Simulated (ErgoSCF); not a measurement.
# GaCl (SMILES [Cl][Ga]): levels of theory compared

Wanted: a comparison of 6 runs (HF/6-31G, HF/def2-SVP, HF/aug-cc-pVDZ, PBE0/6-31G, PBE0/6-31G*, PBE0/def2-SVP) of GaCl. 

Program for the calculation: ErgoSCF 3.8.

2 further runs of the same task are left out: 1 that didn't finish, 1 set aside as unsound or not needed.

**What is known from experiment.**

Q: How long is the bond?
A: Electronic spectroscopy of the gaseous diatomic gives an equilibrium length r_e of 2.2017 Å for ⁶⁹Ga³⁵Cl in its ¹Σ ground state, as compiled in a reference work [1].

Q: What is the vibrational frequency?
A: The compiled harmonic wavenumber ω_e is 365.3 cm⁻¹ for the same isotopologue and state, also from electronic spectroscopy [1]. It is the harmonic constant, not the observed fundamental.

Q: How strong is the bond?
A: The compiled dissociation energy D₀ of ⁶⁹Ga³⁵Cl is 475 kJ/mol [1]. An older compilation gives 4.9 eV [2], which is the same within rounding. A well depth calculated without spin-orbit coupling should lie above D₀ by roughly 12 kJ/mol, about 2 from zero-point energy and 10 from the spin-orbit lowering of the separated atoms.

Q: Where does the molecule absorb in the ultraviolet?
A: Molecular absorption spectrometry of the gas uses a band at 248.2 nm [2].

Q: What are the nuclear quadrupole couplings?
A: For gallium, a compiled microwave value of e²Qq is −84.7 MHz [3]; a second compilation lists the same magnitude, without the sign, for ⁶⁹Ga [4]. It is an old value and outdated: later work gives a larger magnitude, roughly 92 MHz. For chlorine, the compiled microwave value is −20 MHz [3], also old and doubtful, since later work gives a smaller magnitude.

Sources

[1] a printed reference work, on Group 13 diatomic hydrides and halides
[2] a printed reference work, on molecular absorption spectrometry of diatomic metal halides
[3] a printed reference work, on nuclear quadrupole coupling in group III compounds
[4] a printed reference work, on nuclear quadrupole resonance data for metal compounds

This is context; the session makes no direct comparison.

## Step 1: The system as given

The species is GaCl (2 atoms), meant as a singlet with charge 0. SMILES: `[Cl][Ga]`. Geometry: a GFN2-xTB relaxation, a rough one for these elements and not checked as a minimum.

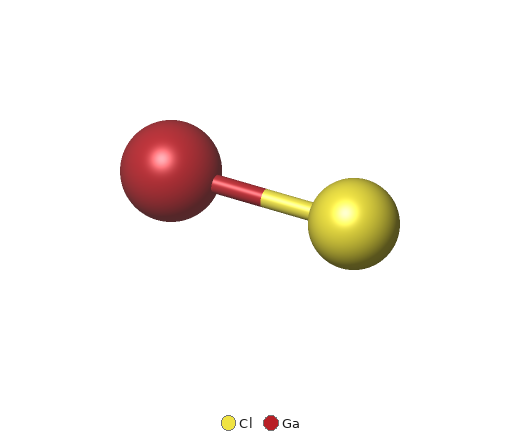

Viewed from a chosen angle; chlorine yellow, gallium red.

## Step 2: The energy at HF/6-31G (run 1)

The input, input.ego:

```
# ClGa
set_nthreads("env")
molecule_inline Angstrom
Cl     0.000000     0.000000     0.000000
Ga     0.000000     0.000000     2.168600
EOF
tmpdir = "."
scf.max_number_of_iterations = 120
scf.output_mulliken_pop = 1
charge = 0
basis = "6-31G"
scf.use_diagonalization = 1
run "HF"
```

The basis set 6-31G is read from a file made from the Basis Set Exchange's data (not shown).

The run is started by

```sh
$ ergo < input.ego
```

What it wrote:

```text
[...]
INSC SCF_general constructor, number of basis functions: 40
[...]
INSC Energy   1 =      -1811.55158061124
[...]
INDE E_LUMO =          0.02498538162
[...]
INSC Energy  16 =      -2382.45556740737  ( diff     -0.000000000010004 )
[...]
RESC CONVERGED after  16 iterations.
RESC FINAL ENERGY:      -2382.45556740737
[...]
INSC SCF: dipole_moment_x [atomic units] =      -0.00000000
INSC SCF: dipole_moment_y [atomic units] =       0.00000000
INSC SCF: dipole_moment_z [atomic units] =       1.21387146
[...]
```

Wall time 6.3 s (1 thread of Arm Neoverse V2, shared host); peak memory 0.26 GiB.

## Step 3: The energy at HF/def2-SVP (run 2)

The input, molecule.xyz:

```xyz
2
ClGa
Cl     0.000000     0.000000     0.000000
Ga     0.000000     0.000000     2.168600
```

The input, job.ego:

```
set_nthreads("env")
molecule "molecule.xyz"
tmpdir = "."
scf.output_mulliken_pop = 1
scf.max_number_of_iterations = 120
basis = "def2-SVP"
scf.use_diagonalization = 1
run "HF"
```

The basis set def2-SVP is read from a file made from the Basis Set Exchange's data (not shown).

The run is started by

```sh
$ ergo < job.ego
```

What it wrote:

```text
[...]
INSC SCF_general constructor, number of basis functions: 50
[...]
INSC Energy   1 =      -1564.76084044125
[...]
INDE E_LUMO =          0.04164303676
[...]
INSC Energy  17 =      -2382.42512477427  ( diff     -0.000000000003638 )
[...]
RESC CONVERGED after  17 iterations.
RESC FINAL ENERGY:      -2382.42512477427
[...]
INSC SCF: dipole_moment_x [atomic units] =      -0.00000000
INSC SCF: dipole_moment_y [atomic units] =      -0.00000000
INSC SCF: dipole_moment_z [atomic units] =       0.70709334
[...]
```

Run time: 7.5 s. Hardware: 1 thread of Arm Neoverse V2, shared host; peak memory 0.26 GiB.

Runs 3 to 5 aren't shown in full; the table further down has their settings and results.

## Step 4: The energy at PBE0/def2-SVP (run 6)

molecule.xyz is that of step 3.

The input, job.ego:

```
set_nthreads(1)
molecule "molecule.xyz"
XC.radint = 1e-11
XC.angint = 41
charge = 0
XC.sparse_mode = 0
scf.use_diagonalization = 1
scf.max_number_of_iterations = 120
scf.output_mulliken_pop = 1
basis = "def2-SVP"
tmpdir = "."
run "PBE0"
```

The basis set def2-SVP is read from a file made from the Basis Set Exchange's data (not shown).

The run is started by

```sh
$ ergo job.ego
```

What it wrote:

```text
[...]
INDF Weighted mixed functional:
[...]
INSC Energy   1 =      -1577.82785127058
[...]
INDE E_LUMO =         -0.05544026977
[...]
INSC Energy  16 =      -2384.32129855912  ( diff     -0.000000000008640 )
[...]
RESC CONVERGED after  16 iterations.
RESC FINAL ENERGY:      -2384.32129855912
[...]
INSC SCF: dipole_moment_x [atomic units] =       0.00000000
INSC SCF: dipole_moment_y [atomic units] =      -0.00000000
INSC SCF: dipole_moment_z [atomic units] =       0.67143839
[...]
```

It took 8.7 s on 1 thread of Arm Neoverse V2, shared host; peak memory 0.26 GiB.

## Step 5: Overview of the runs

```csv
run,level,integration grid,radint,energy (Eh),dipole moment (D),wall time
1,HF/6-31G,–,–,-2382.455567,3.09,6.3 s
2,HF/def2-SVP,–,–,-2382.425125,1.80,7.5 s
3,HF/aug-cc-pVDZ,–,–,-2382.795829,2.10,58 s
4,PBE0/6-31G,Turbo,1e-11,-2384.330770,2.67,7.2 s
5,PBE0/6-31G* (spherical functions),Turbo,1e-11,-2384.417507,2.02,15 s
6,PBE0/def2-SVP,Turbo,1e-11,-2384.321299,1.71,8.7 s
```

## Step 6: Outcome

| quantity | value |
| --- | --- |
| run 6: total energy | -2384.32130 Eh |
| run 6: dipole moment | 1.71 D |

**Reading.** The dipole moment (its size) runs from 1.71 D (PBE0/def2-SVP) to 3.09 D (HF/6-31G). The two ends differ in method and basis. All runs together took 1.7 min, the longest 58 s.
